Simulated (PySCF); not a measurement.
# LiF (SMILES [Li][F]) at CCSDT(Q)/STO-3G

Aim: the energy change on altering one bond length of LiF at CCSDT(Q)/STO-3G, from 2 runs. Input form: a Python script.

The calculation is run with PySCF 2.14.0.

17 further runs of the same task are left out: 5 that didn't finish, 12 set aside as unsound or not needed.

**What is known from experiment.**

These values describe the gas-phase molecule, not the rock-salt crystal, and are taken from reference works.

Molecular spectroscopy gives a harmonic wavenumber ωe of 910.3 cm⁻¹ and a rotational constant Be of 1.345 cm⁻¹ for the X ¹Σ⁺ ground state [9]. Both fit the common isotopologue ⁷Li¹⁹F; with ⁶Li the first would be about 6% higher and the second about 12% higher. The counterpart of ωe is a computed harmonic wavenumber, not an anharmonic fundamental.

For the structure, one compilation gives an equilibrium distance of 1.56 Å [7] and another a bond length of 1.564 Å [8]. The second figure also follows from Be with the masses of ⁷Li and ¹⁹F.

The electric dipole moment is given as 6.3 D [2], 6.33 D [3] and 21.11 × 10⁻³⁰ C m [1]. The last two are the same value in different units, to within rounding.

In thermochemistry, the bond energy is put at 135.8 kcal/mol [4], 138 kcal/mol [6] and 573 kJ/mol [5], the last falling between the other two. These energies refer to separation into neutral atoms, although the molecule is strongly ionic near its equilibrium distance. Their spread of about 2 kcal/mol makes them a coarse test of a calculation.

For the gas-phase reaction Li + HF → LiF + H, the energy change is −0.95 kcal/mol with zero-point energy included and +3.50 kcal/mol without it [10]. The sign changes because the stiff vibration of HF holds much more zero-point energy than that of LiF. A difference of bare electronic energies therefore belongs beside the positive value.

Sources

[1] a printed reference work, on ionic bonding in gas-phase alkali halide molecules
[2] a printed reference work, on supercell quantum mechanical methods for crystal defects
[3] a printed reference work, on bond lengths and dipole moments of small molecules
[4] a printed reference work, on bonding in heteronuclear diatomic molecules
[5] a printed reference work, on melting points, boiling points and bond dissociation energies
[6] a printed reference work, on polar covalence and bond energies of gaseous halides
[7] a printed reference work, on thermodynamic properties and molecular dipole moments tables
[8] a printed reference work, on calculated and experimental geometries of small molecules
[9] a printed reference work, on spectroscopic constants of diatomic molecules
[10] a printed reference work, on ab initio potential surface of lithium-hydrogen fluoride reaction

This is context; the session makes no direct comparison.

## Step 1: The system as given

The species is LiF (2 atoms), meant as a singlet with charge 0. As SMILES, `[Li][F]`. The shape is that of a PBE0-D4/def2-TZVP optimisation.

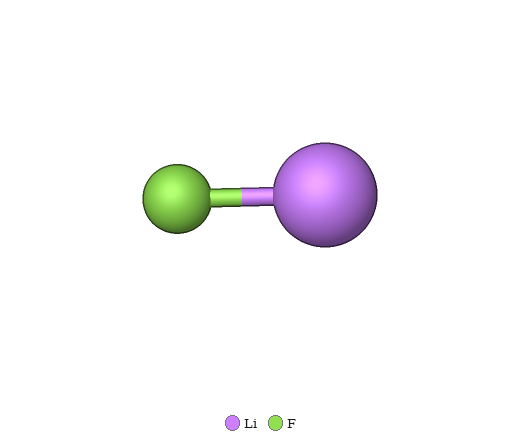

The structure, seen from a chosen angle (lithium purple, fluorine green).

## Step 2: The energy at CCSDT(Q)/STO-3G

Contents of input.py:

```python
# [Li][F]
from pyscf import gto, cc

mol = gto.M(
    atom='''
Li    -0.664430     0.218370    -0.344950
F      0.664430    -0.218370     0.344950
''',
    basis='sto-3g',
    verbose=4,
    max_memory=1860,
)

myscf = mol.RHF()
myscf.conv_tol = 1e-10
myscf.kernel()
if not myscf.converged:
    myscf = myscf.newton().run(myscf.mo_coeff, myscf.mo_occ)

mycc = cc.CCSDT(myscf, frozen=1)
mycc.kernel()
e_bracket, e_q = mycc.ccsdt_q()
e_tot = mycc.e_tot + e_q
print('Final energy', e_tot)
```

Started as:

```
$ OMP_NUM_THREADS=1 python input.py
```

Standard output:

```text
PySCF version 2.14.0

[INPUT] num. atoms = 2
[INPUT] num. electrons = 12
[INPUT] charge = 0
[INPUT] spin (= nelec alpha-beta = 2S) = 0
[INPUT] symmetry False subgroup None
[INPUT] Mole.unit = angstrom
[INPUT] Symbol           X                Y                Z      unit          X                Y                Z       unit  Magmom
[INPUT]  1 Li    -0.664430000000   0.218370000000  -0.344950000000 AA   -1.255590728945   0.412659493821  -0.651861026669 Bohr   0.0
[INPUT]  2 F      0.664430000000  -0.218370000000   0.344950000000 AA    1.255590728945  -0.412659493821   0.651861026669 Bohr   0.0

nuclear repulsion = 9.16077000317183
number of shells = 6
number of NR pGTOs = 30
number of NR cGTOs = 10
basis = sto-3g
ecp = {}

[... 37 lines left out ...]
converged SCF energy = -105.362958810698
[... 16 lines left out ...]
WARN: A large `blksize` is being used, which may cause large memory consumption
[... 3 lines left out ...]
WARN: A large `blksize_oovv` is being used, which may cause large memory consumption
[... 3 lines left out ...]
WARN: A large `blksize_oooo` is being used, which may cause large memory consumption
[... 13 lines left out ...]
Init t2, MP2 energy = -105.422461523808  E_corr(MP2) -0.059502713110
[... 20 lines left out ...]
RCCSDT converged
[... 5 lines left out ...]
Final energy -105.43749491229322
```

Wall time 1.7 s (1 thread of Intel Xeon Platinum 8259CL at 2.50GHz (Skylake/Cascade Lake), shared host); peak memory 0.12 GiB.

## Step 3: The distorted shape

Contents of geometry.xyz:

```xyz
2

Li    -1.727512     0.567760    -0.896867
F      0.664430    -0.218370     0.344950
```

Contents of run.py:

```python
from pyscf import gto, scf, cc

molecule = gto.Mole()
molecule.atom = 'geometry.xyz'
molecule.verbose = 3
molecule.basis = 'sto-3g'
molecule.max_memory = 1860
molecule.build()

calc0 = scf.RHF(molecule)
calc0.conv_tol = 1e-10
calc0.kernel()
if not calc0.converged:
    calc0 = calc0.newton().run(calc0.mo_coeff, calc0.mo_occ)

mycc = cc.CCSDT(calc0, frozen=1)
mycc.kernel()
e_bracket, e_q = mycc.ccsdt_q()
e_final = mycc.e_tot + e_q
print(f'total energy: {e_final:.8f} hartree')
```

Started as:

```
$ OMP_NUM_THREADS=1 python run.py
```

Standard output:

```text
converged SCF energy = -105.185311595059
_make_eris_incore_RCCSDT

WARN: A large `blksize` is being used, which may cause large memory consumption
      for storing contraction intermediates. If memory is sufficient, consider using
      `pyscf.cc.rccsdt_highm.RCCSDT` instead.

WARN: A large `blksize_oovv` is being used, which may cause large memory consumption
      for storing contraction intermediates. If memory is sufficient, consider using
      `pyscf.cc.rccsdt_highm.RCCSDT` instead.

WARN: A large `blksize_oooo` is being used, which may cause large memory consumption
      for storing contraction intermediates. If memory is sufficient, consider using
      `pyscf.cc.rccsdt_highm.RCCSDT` instead.

RCCSDT converged
E(RCCSDT) = -105.3158478216687   E_corr = -0.1305362266092651
E_corr(same-spin) = -0.00442631680102341
E_corr(oppo-spin) = -0.126109909808242
_make_eris_incore_RCCSDT
total energy: -105.31709177 hartree
```

It took 2 s on 1 thread of Intel Xeon Platinum 8259CL at 2.50GHz (Skylake/Cascade Lake), shared host; peak memory 0.1 GiB.

## Step 4: Outcome

At CCSDT(Q)/STO-3G, 1 core orbital frozen:

| quantity | value |
| --- | --- |
| first shape: total energy | -105.43749 Eh |
| first shape: dipole moment (Hartree–Fock density) | 3.59 D |
| first shape: HOMO energy (Hartree–Fock orbitals) | -9.22 eV |
| first shape: LUMO energy (Hartree–Fock orbitals) | 2.20 eV |
| first shape: HOMO–LUMO gap (Hartree–Fock orbitals) | 11.42 eV |
| first shape: correlation energy (1 core orbital frozen) | -74.5 mEh |
| first shape: T1 diagnostic | 0.039 |
| distorted shape: total energy | -105.31709 Eh |
| distorted shape: dipole moment (Hartree–Fock density) | 5.74 D |
| distorted shape: HOMO energy (Hartree–Fock orbitals) | -5.05 eV |
| distorted shape: LUMO energy (Hartree–Fock orbitals) | 1.44 eV |
| distorted shape: HOMO–LUMO gap (Hartree–Fock orbitals) | 6.49 eV |
| distorted shape: correlation energy (1 core orbital frozen) | -131.8 mEh |
| distorted shape: T1 diagnostic | 0.095 |
| energy change with the Li1–F2 bond stretched from 1.560 to 2.807 Å | 3.276 eV |

**Reading.** With the Li1–F2 bond stretched from 1.560 to 2.807 Å the energy rises by 3.28 eV (316 kJ/mol). The first shape isn't relaxed at this level, so the change isn't measured from a minimum. The minimal basis adds a large error of its own. The T1 diagnostic (first shape) of 0.039 is above the customary mark for such species, so a single reference may not serve. The T1 diagnostic (distorted shape) of 0.095 is above the customary mark for such species, so a single reference may not serve.
